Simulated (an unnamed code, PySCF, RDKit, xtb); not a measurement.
# Solving C2H6, step by step, part 2 of 3

Task: start from the formula C2H6, draw up candidate structures, narrow them down in stages, and characterise the one that lies lowest at 298.15 K.

xtb, the unnamed code and PySCF; isolated molecules. The steps go on from the part before.

### 6 Ranking at r2SCAN-D4/def2-SVP

```tsv
label	spin	r2SCAN-D4/def2-SVP (kcal/mol)	r2SCAN-D4/def2-SVP, relaxed (kcal/mol)	time
c252a	singlet	0.0	0.0	67 s
```

### 7 Vibrations and thermal terms

The lowest few in one piece go on as finalists. Harmonic vibrations at r2SCAN-D4/def2-SVP test each finalist and give the zero-point energy and the thermal terms. The first, c252a:

input.yaml reads:

```yaml
crystal:
  periodic: [false, false, false]
  atoms:
    - symbol: C
      position_ang: [-1.502406, -0.539490, -0.888948]
    - symbol: C
      position_ang: [-2.700829, 0.286074, -1.337202]
    - symbol: H
      position_ang: [-0.956674, -0.961081, -1.748367]
    - symbol: H
      position_ang: [-0.786059, 0.066768, -0.311487]
    - symbol: H
      position_ang: [-1.808050, -1.383015, -0.249254]
    - symbol: H
      position_ang: [-3.246537, 0.707699, -0.477785]
    - symbol: H
      position_ang: [-2.395186, 1.129578, -1.976926]
    - symbol: H
      position_ang: [-3.417193, -0.320190, -1.914635]
basis:
  gaussian:
    orbitals: def2-SVP
hamiltonian:
  xc: {name: r2SCAN}
  dispersion: d4
scf:
  lower_state_search: off
phonons: {}
```

The run is started by

```bash
$ dft run input.yaml --threads 1 --pin off --max-ram 2610MiB --events-out events.jsonl --progress --plain --runs-dir runs
```

Standard output, shortened:

```text
Warning: RAYON_NUM_THREADS=1 ignored (pool sized by the plan → 1); use --threads N
Functional definition: r2SCAN
  name "r2SCAN"
[...]
664 factors; their error is unknown
[...]
mean field -2168.98164594 eV, -79.7086052998 hartree, gradient 3.0e-6 eV, S^2 0.000000; 0 other end points of the search recorded, 0 dependent functions left out
[...]
reference -2168.98165397 eV, -79.7086055949 hartree; 9, 9 occupied and 49, 49 virtual orbitals, 664 factors
[...]
Atom 6 at    -2.395186     1.129578    -1.976926 Å, force    -0.000435    -0.000827     0.000663 eV/Å
Atom 7 at    -3.417193    -0.320190    -1.914635 Å, force     0.000647     0.000715     0.000584 eV/Å
Dipole moment:     0.000000     0.000000    -0.000000 e Å
Vibrations: 326.15 817.67 817.68 1023.07 1202.24 1202.30 1376.29 1407.68 1477.65 1477.66 1478.22 1478.27 3032.01 3032.57 3112.31 3112.34 3133.93 3133.95 cm⁻¹, zero-point energy 2.023544 eV
Checks for a lower state left out: stability, starts, cluster_reference, orbital_swaps, neighbouring_geometries, increment
```

Run time: 25 s. Hardware: 1 thread of Intel Xeon Platinum 8259CL at 2.50GHz (Skylake/Cascade Lake), shared host.

### 8 Zero-point energy and free-energy terms

At 298.15 K and 1 atm, ideal gas, rigid rotor and harmonic oscillator:

```tsv
label	SMILES	spin	point group	lowest mode (cm⁻¹)	zero-point (kcal/mol)	G − E (kcal/mol)
c252a	CC	singlet	D3d	326	46.7	33.2
```

### 9 Energies at the top level

Each finalist gets a single point at CCSD(T)/def2-TZVPP.

c252a, CCSD(T)/def2-TZVPP:

input.yaml reads:

```yaml
crystal:
  periodic: [false, false, false]
  atoms:
    - {symbol: C, position_ang: [-1.502406, -0.539490, -0.888948]}
    - {symbol: C, position_ang: [-2.700829, 0.286074, -1.337202]}
    - {symbol: H, position_ang: [-0.956674, -0.961081, -1.748367]}
    - {symbol: H, position_ang: [-0.786059, 0.066768, -0.311487]}
    - {symbol: H, position_ang: [-1.808050, -1.383015, -0.249254]}
    - {symbol: H, position_ang: [-3.246537, 0.707699, -0.477785]}
    - {symbol: H, position_ang: [-2.395186, 1.129578, -1.976926]}
    - {symbol: H, position_ang: [-3.417193, -0.320190, -1.914635]}
basis:
  gaussian:
    orbitals: def2-TZVPP
correlation:
  method: ccsd_t
  frozen_orbitals: {C: 1, H: 0}
```

The run is started by

```bash
$ dft run input.yaml --threads 1 --pin off --max-ram 2610MiB --events-out events.jsonl --progress --plain --runs-dir runs
```

Standard output, shortened:

```text
Warning: RAYON_NUM_THREADS=1 ignored (pool sized by the plan → 1); use --threads N
Functional definition: HF
  name "HF"
[...]
823 factors; integrals over basis functions are off by at most 1.1e-3 eV
[...]
mean field -2156.79640925 eV, -79.2608061107 hartree, gradient 1.4e-6 eV, S^2 0.000000; 0 other end points of the search recorded, 0 dependent functions left out
2 core orbitals not correlated: weight in the atoms' cores, before any rotation towards them, 1.000 or more for the frozen orbitals, at most 0.000 for the correlated occupied ones
reference -2156.79640925 eV, -79.2608061107 hartree; 7, 7 occupied and 137, 137 virtual orbitals, 823 factors
second order -10.05042636 eV of doubles, -0.00000000 eV of singles
cycle   1  -10.62038201 eV  change   -5.7e-1 eV  update   5.8e-2
[...]
cycle   8  -10.90739611 eV  change   -5.1e-6 eV  update   4.9e-6
perturbative correction -0.36611478 eV, -0.0134544699 hartree
Total energy: -2168.06992013 eV, -79.6750999942 hartree
```

Run time: 8.4 s. Hardware: 1 thread of Intel Xeon Platinum 8259CL at 2.50GHz (Skylake/Cascade Lake), shared host; peak memory 0.68 GiB.

### 10 Free energies and the winner

Energies in kcal/mol from c252a; G adds the thermal terms to the CCSD(T)/def2-TZVPP energy. The columns left of the relaxed level are at the tight-binding geometries.

```tsv
label	SMILES	spin	GFN2-xTB	HF/STO-3G	r2SCAN-D4/def2-SVP	r2SCAN-D4/def2-SVP, relaxed	HF/def2-TZVPP	MP2/def2-TZVPP	CCSD(T)/def2-TZVPP	G	share at equilibrium	T1
c252a	CC	singlet	0.0	0.0	0.0	0.0	0.0	0.0	0.0	0.0	100.0 %	0.008
```

Lowest found: c252a, `CC`, a singlet of point group D3d. Bond lengths: C1–C2 1.523 Å, C1–H3 1.102 Å, C1–H4 1.102 Å, C1–H5 1.102 Å, C2–H6 1.102 Å, C2–H7 1.102 Å, C2–H8 1.102 Å. Some angles: C1–C2–H6 111.6°, C1–C2–H7 111.6°, C1–C2–H8 111.6°, C2–C1–H3 111.6°, C2–C1–H4 111.6°, C2–C1–H5 111.6°, H6–C2–H7 107.3°, H6–C2–H8 107.3°, H7–C2–H8 107.3°, H3–C1–H4 107.3°.

```xyz
8

C    -1.5024   -0.5395   -0.8889
C    -2.7008    0.2861   -1.3372
H    -0.9567   -0.9611   -1.7484
H    -0.7861    0.0668   -0.3115
H    -1.8080   -1.3830   -0.2493
H    -3.2465    0.7077   -0.4778
H    -2.3952    1.1296   -1.9769
H    -3.4172   -0.3202   -1.9146
```

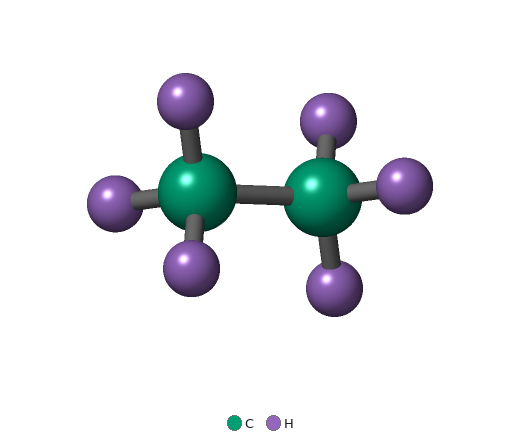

The lowest structure found, seen from a chosen angle (carbon teal, hydrogen purple).

### 11 Density, orbitals and dipole (PBE0/def2-TZVPD)

Edit input.yaml of step 9 so:

```diff
@@ -13,5 +13,7 @@
   gaussian:
-    orbitals: def2-TZVPP
-correlation:
-  method: ccsd_t
-  frozen_orbitals: {C: 1, H: 0}
+    orbitals: def2-TZVPD
+hamiltonian:
+  xc: {name: PBE0}
+output:
+  forces: true
+  orbitals: {seedname: orbitals}
```

The run is started by

```bash
$ dft run input.yaml --threads 1 --pin off --max-ram 2610MiB --events-out events.jsonl --progress --plain --runs-dir runs
```

Standard output, shortened:

```text
Warning: RAYON_NUM_THREADS=1 ignored (pool sized by the plan → 1); use --threads N
Functional definition: PBE0
  name "PBE0"
[...]
654 factors; their error is unknown
[...]
mean field -2170.10989597 eV, -79.7500677236 hartree, gradient 5.9e-6 eV, S^2 0.000000; 0 other end points of the search recorded, 0 dependent functions left out
[...]
reference -2170.10992675 eV, -79.7500688546 hartree; 9, 9 occupied and 119, 119 virtual orbitals, 654 factors
[...]
Atom 3 at    -0.786059     0.066768    -0.311487 Å, force    -0.204968    -0.150806    -0.158845 eV/Å
Atom 4 at    -1.808050    -1.383015    -0.249254 Å, force     0.066391     0.234131    -0.175358 eV/Å
Atom 5 at    -3.246537     0.707699    -0.477785 Å, force     0.159642    -0.122129    -0.222678 eV/Å
Atom 6 at    -2.395186     1.129578    -1.976926 Å, force    -0.066394    -0.234138     0.175377 eV/Å
Atom 7 at    -3.417193    -0.320190    -1.914635 Å, force     0.204962     0.150799     0.158827 eV/Å
Dipole moment:     0.000000     0.000000    -0.000000 e Å
```

It took 2.6 s on 1 thread of Intel Xeon Platinum 8259CL at 2.50GHz (Skylake/Cascade Lake), shared host.

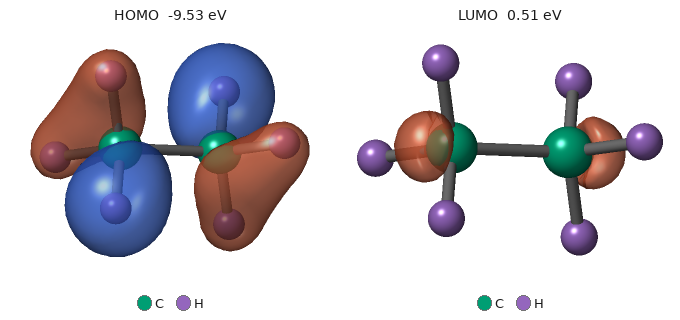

Frontier orbitals of this run, surfaces at ±0.2 Å^-3/2.

### 12 Frequencies after a tight-binding relaxation (GFN2-xTB)

start.xyz reads:

```xyz
8
c252a
C     -1.502406    -0.539490    -0.888948
C     -2.700829     0.286074    -1.337202
H     -0.956674    -0.961081    -1.748367
H     -0.786059     0.066768    -0.311487
H     -1.808050    -1.383015    -0.249254
H     -3.246537     0.707699    -0.477785
H     -2.395186     1.129578    -1.976926
H     -3.417193    -0.320190    -1.914635
```

The run is started by

```bash
$ xtb start.xyz --gfn 2 --ohess tight
```

Standard output, shortened:

```text
[...]
         ::                     SUMMARY                     ::
         :::::::::::::::::::::::::::::::::::::::::::::::::::::
         :: total energy              -7.336370662846 Eh    ::
         :: gradient norm              0.000056710970 Eh/a0 ::
         :: HOMO-LUMO gap             15.502595409936 eV    ::
         ::.................................................::
         :: SCC energy                -7.453868736390 Eh    ::
         :: -> isotropic ES            0.002037619968 Eh    ::
         :: -> anisotropic ES          0.003092965771 Eh    ::
         :: -> anisotropic XC          0.005384922576 Eh    ::
         :: -> dispersion             -0.002033921551 Eh    ::
         :: repulsion energy           0.117498073544 Eh    ::
         :: add. restraining           0.000000000000 Eh    ::
         :: total charge              -0.000000000000 e     ::
         :::::::::::::::::::::::::::::::::::::::::::::::::::::
[...]
          | TOTAL ENERGY               -7.336370662846 Eh   |
          | TOTAL ENTHALPY             -7.257728477127 Eh   |
          | TOTAL FREE ENERGY          -7.283546221250 Eh   |
          | GRADIENT NORM               0.000056710962 Eh/α |
[...]
```

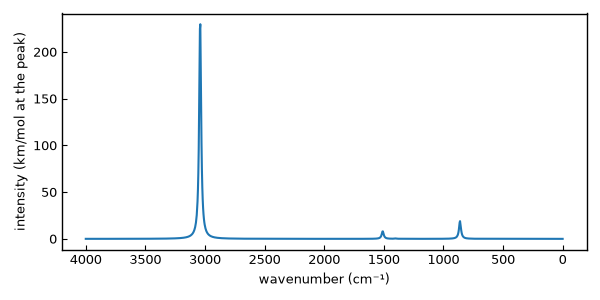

Harmonic infrared spectrum, unscaled, lines broadened by 10 cm⁻¹.

### 13 Electronic excitations (TD-CAM-B3LYP/def2-SVPD)

An in-house driver calls PySCF's response routines at TD-CAM-B3LYP/def2-SVPD; it has no typed input.

Standard output:

```text
coarse grid: 5896 points
cycle   1  E = -79.6896470096  dE = -1.076e-01  |g| = 1.990e-01  |ddm| = 3.028e+00
cycle   2  E = -79.6933003675  dE = -3.653e-03  |g| = 1.693e-01  |ddm| = 4.024e-01
cycle   3  E = -79.7007344591  dE = -7.434e-03  |g| = 1.059e-02  |ddm| = 1.882e-01
cycle   4  E = -79.7007683270  dE = -3.387e-05  |g| = 1.492e-03  |ddm| = 1.909e-02
cycle   5  E = -79.7007689347  dE = -6.077e-07  |g| = 1.385e-04  |ddm| = 3.044e-03
final grid: 54648 points
cycle   6  E = -79.7175560919  dE = -1.245e-05  |g| = 2.359e-03  |ddm| = 2.681e-02
cycle   7  E = -79.7175563746  dE = -2.827e-07  |g| = 2.146e-03  |ddm| = 5.990e-03
cycle   8  E = -79.7175575574  dE = -1.183e-06  |g| = 4.759e-05  |ddm| = 2.296e-03
cycle   9  E = -79.7175575582  dE = -8.023e-10  |g| = 9.575e-06  |ddm| = 1.460e-04
converged SCF energy = -79.7175575582

Static polarisability (au): isotropic 28.545, principal 27.411 27.411 30.815

Singlet excitations
state   eV       nm        f      main configurations
  1   9.1632    135.3   0.00000   H->L 0.97
  2   9.1633    135.3   0.00000   H-1->L 0.97
  3  10.0964    122.8   0.00000   H-2->L 0.98
  4  10.1377    122.3   0.12863   H-1->L+1 0.74, H->L+1 0.21
  5  10.1377    122.3   0.12863   H->L+1 0.74, H-1->L+1 0.21
  6  11.0435    112.3   0.24940   H-2->L+1 0.99
  7  11.1576    111.1   0.00000   H->L+3 0.47, H-1->L+2 0.47
  8  11.1601    111.1   0.07807   H-1->L+2 0.47, H->L+3 0.47

Triplet excitations (Tamm-Dancoff, eV): 8.8633 8.8635 9.7123
```

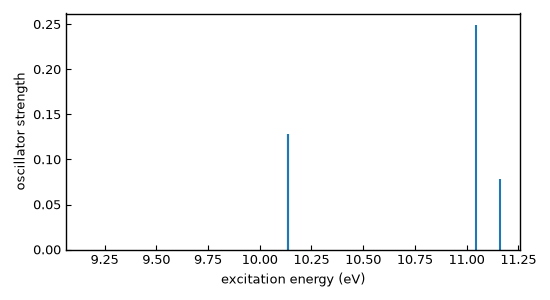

Vertical excitations as sticks.

The roots found:

```tsv
excited state	energy (eV)	strength
1	9.163	0.0000
2	9.163	0.0000
3	10.096	0.0000
4	10.138	0.1286
5	10.138	0.1286
6	11.043	0.2494
7	11.158	0.0000
8	11.160	0.0781
```

### 14 NMR shieldings (GIAO PBE0/pcSseg-1)

An in-house driver calls PySCF's response routines at GIAO PBE0/pcSseg-1; it has no typed input.

Standard output:

```text
coarse grid: 5896 points
cycle   1  E = -79.6746827335  dE = -1.248e-01  |g| = 2.902e-01  |ddm| = 2.115e+00
cycle   2  E = -79.6685742519  dE =  6.108e-03  |g| = 3.349e-01  |ddm| = 4.802e-01
cycle   3  E = -79.6980785614  dE = -2.950e-02  |g| = 1.025e-02  |ddm| = 2.453e-01
cycle   4  E = -79.6980991002  dE = -2.054e-05  |g| = 2.221e-03  |ddm| = 8.206e-03
cycle   5  E = -79.6981001796  dE = -1.079e-06  |g| = 7.032e-05  |ddm| = 1.849e-03
final grid: 54648 points
cycle   6  E = -79.7102437719  dE = -9.932e-06  |g| = 5.647e-03  |ddm| = 1.125e-02
cycle   7  E = -79.7102409473  dE =  2.825e-06  |g| = 6.582e-03  |ddm| = 8.500e-03
cycle   8  E = -79.7102520341  dE = -1.109e-05  |g| = 8.555e-05  |ddm| = 4.552e-03
cycle   9  E = -79.7102520356  dE = -1.499e-09  |g| = 1.665e-05  |ddm| = 7.363e-05
cycle  10  E = -79.7102520357  dE = -5.680e-11  |g| = 5.433e-07  |ddm| = 1.413e-05
converged SCF energy = -79.7102520357

GIAO shielding tensors (ppm)
atom      isotropic    diamagn.    paramagn.     s11        s22        s33       span
  0 C      175.029     250.355     -75.325    170.471    170.472    184.144     13.672
  1 C      175.029     243.705     -68.675    170.472    170.472    184.144     13.672
  2 H       30.332      31.068      -0.735     26.234     28.167     36.595     10.360
  3 H       30.332      33.081      -2.749     26.234     28.167     36.595     10.361
  4 H       30.332      30.900      -0.567     26.234     28.167     36.595     10.361
  5 H       30.332      28.011       2.321     26.234     28.167     36.595     10.360
  6 H       30.332      28.179       2.153     26.234     28.167     36.595     10.361
  7 H       30.332      25.998       4.335     26.235     28.167     36.595     10.360
```

Isotropic shieldings, averaged over atoms that the bond graph makes equivalent (absolute, not shifts):

```tsv
atoms	shielding (ppm)
C1, C2	175.0
H3, H4, H5, H6, H7, H8	30.33
```

### 15 The cation at the same geometry (PBE0/def2-TZVPD)

Edit input.yaml of step 11 so:

```diff
@@ -12,8 +12,5 @@
 basis:
-  gaussian:
-    orbitals: def2-TZVPD
-hamiltonian:
-  xc: {name: PBE0}
-output:
-  forces: true
-  orbitals: {seedname: orbitals}
+  gaussian: {orbitals: def2-TZVPD}
+magnetization: {spin_polarized: true, initial_magnetization: 1}
+hamiltonian: {xc: {name: PBE0}}
+total_charge: 1
```

The run is started by

```bash
$ dft run input.yaml --threads 1 --pin off --max-ram 2610MiB --events-out events.jsonl --progress --plain --runs-dir runs
```

Standard output, shortened:

```text
Warning: RAYON_NUM_THREADS=1 ignored (pool sized by the plan → 1); use --threads N
Functional definition: PBE0
  name "PBE0"
[...]
654 factors; their error is unknown
[...]
mean field -2157.97183805 eV, -79.3040023224 hartree, gradient 5.8e-6 eV, S^2 0.753963; 6 other end points of the search recorded, 0 dependent functions left out
reference -2157.97186353 eV, -79.3040032589 hartree; 9, 8 occupied and 119, 120 virtual orbitals, 654 factors
Total energy: -2157.97186353 eV, -79.3040032589 hartree
```

It took 16 s on 1 thread of Intel Xeon Platinum 8259CL at 2.50GHz (Skylake/Cascade Lake), shared host.

Difference from the parent: 12.14 eV.

### 16 The anion at the same geometry (PBE0/def2-TZVPD)

Edit input.yaml of step 15 so:

```diff
@@ -13,4 +13,5 @@
   gaussian: {orbitals: def2-TZVPD}
+scf: {lower_state_search: off}
+hamiltonian: {xc: pbe0}
 magnetization: {spin_polarized: true, initial_magnetization: 1}
-hamiltonian: {xc: {name: PBE0}}
-total_charge: 1
+total_charge: -1
```

The run is started by

```bash
$ dft run input.yaml --threads 1 --pin off --max-ram 2610MiB --events-out events.jsonl --progress --plain --runs-dir runs
```

Standard output, shortened:

```text
Warning: RAYON_NUM_THREADS=1 ignored (pool sized by the plan → 1); use --threads N
Functional definition: PBE0
  name "PBE0"
[...]
654 factors; their error is unknown
[...]
a density is far from that of the atoms, so the factors are made again for it
949 factors; integrals over basis functions are off by at most 8.1e-4 eV
[...]
mean field -2168.56048871 eV, -79.6931280571 hartree, gradient 8.8e-6 eV, S^2 0.750207; 0 other end points of the search recorded, 0 dependent functions left out
reference -2168.56051652 eV, -79.6931290790 hartree; 10, 9 occupied and 118, 119 virtual orbitals, 949 factors
Total energy: -2168.56051652 eV, -79.6931290790 hartree
Checks for a lower state left out: stability, starts, cluster_reference, orbital_swaps, neighbouring_geometries, increment
```

It took 5.1 s on 1 thread of Intel Xeon Platinum 8259CL at 2.50GHz (Skylake/Cascade Lake), shared host.

Parent less the species with the added electron: -1.55 eV. The extra electron isn't bound at this geometry, so the number measures the basis, not the molecule.

### 17 The triplet at the same geometry (PBE0/def2-TZVPD)

input.yaml reads:

```yaml
crystal:
  periodic: [false, false, false]
  atoms:
    - symbol: C
      position_ang: [-1.502406, -0.539490, -0.888948]
    - symbol: C
      position_ang: [-2.700829, 0.286074, -1.337202]
    - symbol: H
      position_ang: [-0.956674, -0.961081, -1.748367]
    - symbol: H
      position_ang: [-0.786059, 0.066768, -0.311487]
    - symbol: H
      position_ang: [-1.808050, -1.383015, -0.249254]
    - symbol: H
      position_ang: [-3.246537, 0.707699, -0.477785]
    - symbol: H
      position_ang: [-2.395186, 1.129578, -1.976926]
    - symbol: H
      position_ang: [-3.417193, -0.320190, -1.914635]
basis:
  gaussian:
    orbitals: def2-TZVPD
magnetization:
  spin_polarized: true
  initial_magnetization: 2
hamiltonian:
  xc: {name: PBE0}
```

The run is started by

```bash
$ dft run input.yaml --threads 1 --pin off --max-ram 2610MiB --events-out events.jsonl --progress --plain --runs-dir runs
```

Standard output, shortened:

```text
Warning: RAYON_NUM_THREADS=1 ignored (pool sized by the plan → 1); use --threads N
Functional definition: PBE0
  name "PBE0"
[...]
654 factors; their error is unknown
[...]
mean field -2161.39642173 eV, -79.4298534514 hartree, gradient 4.2e-6 eV, S^2 2.003724; 4 other end points of the search recorded, 0 dependent functions left out
reference -2161.39645570 eV, -79.4298546999 hartree; 10, 8 occupied and 118, 120 virtual orbitals, 654 factors
Total energy: -2161.39645570 eV, -79.4298546999 hartree
```

Wall time 19 s (1 thread of Intel Xeon Platinum 8259CL at 2.50GHz (Skylake/Cascade Lake), shared host).

It lies 8.71 eV above the singlet.

### 18 Stability of the closed-shell solution (PBE0/def2-SVP)

input.py reads:

```python
# CC
from pyscf import gto, dft

system = gto.M(
    atom=[
    ('C', (-1.502406, -0.539490, -0.888948)),
    ('C', (-2.700829, 0.286074, -1.337202)),
    ('H', (-0.956674, -0.961081, -1.748367)),
    ('H', (-0.786059, 0.066768, -0.311487)),
    ('H', (-1.808050, -1.383015, -0.249254)),
    ('H', (-3.246537, 0.707699, -0.477785)),
    ('H', (-2.395186, 1.129578, -1.976926)),
    ('H', (-3.417193, -0.320190, -1.914635)),
],
    charge=0,
    verbose=3,
    spin=0,
    max_memory=1860,
    basis='def2-svp',
)

mf = dft.RKS(system, xc='pbe0')
mf = mf.density_fit(auxbasis='def2-universal-jkfit')
mf.grids.level = 3
mf.max_cycle = 100
mf.kernel()
if not mf.converged:
    mf = mf.newton().run(mf.mo_coeff, mf.mo_occ)

e_final = mf.e_tot
print(f'total energy: {e_final:.8f} hartree')
mo_i, mo_e, stable_i, stable_e = mf.stability(internal=True, external=True, return_status=True)
print('stable: internal', stable_i, 'external', stable_e)
```

The run is started by

```bash
$ OMP_NUM_THREADS=1 python input.py
```

Standard output:

```text
converged SCF energy = -79.6641305639138
total energy: -79.66413056 hartree
<class 'pyscf.df.df_jk.DFRKS'> wavefunction is stable in the internal stability analysis
<class 'pyscf.df.df_jk.DFRKS'> wavefunction is stable in the real -> complex stability analysis
<class 'pyscf.df.df_jk.DFRKS'> wavefunction is stable in the RHF/RKS -> UHF/UKS stability analysis
stable: internal True external True
```

[end of part 2 of 3]
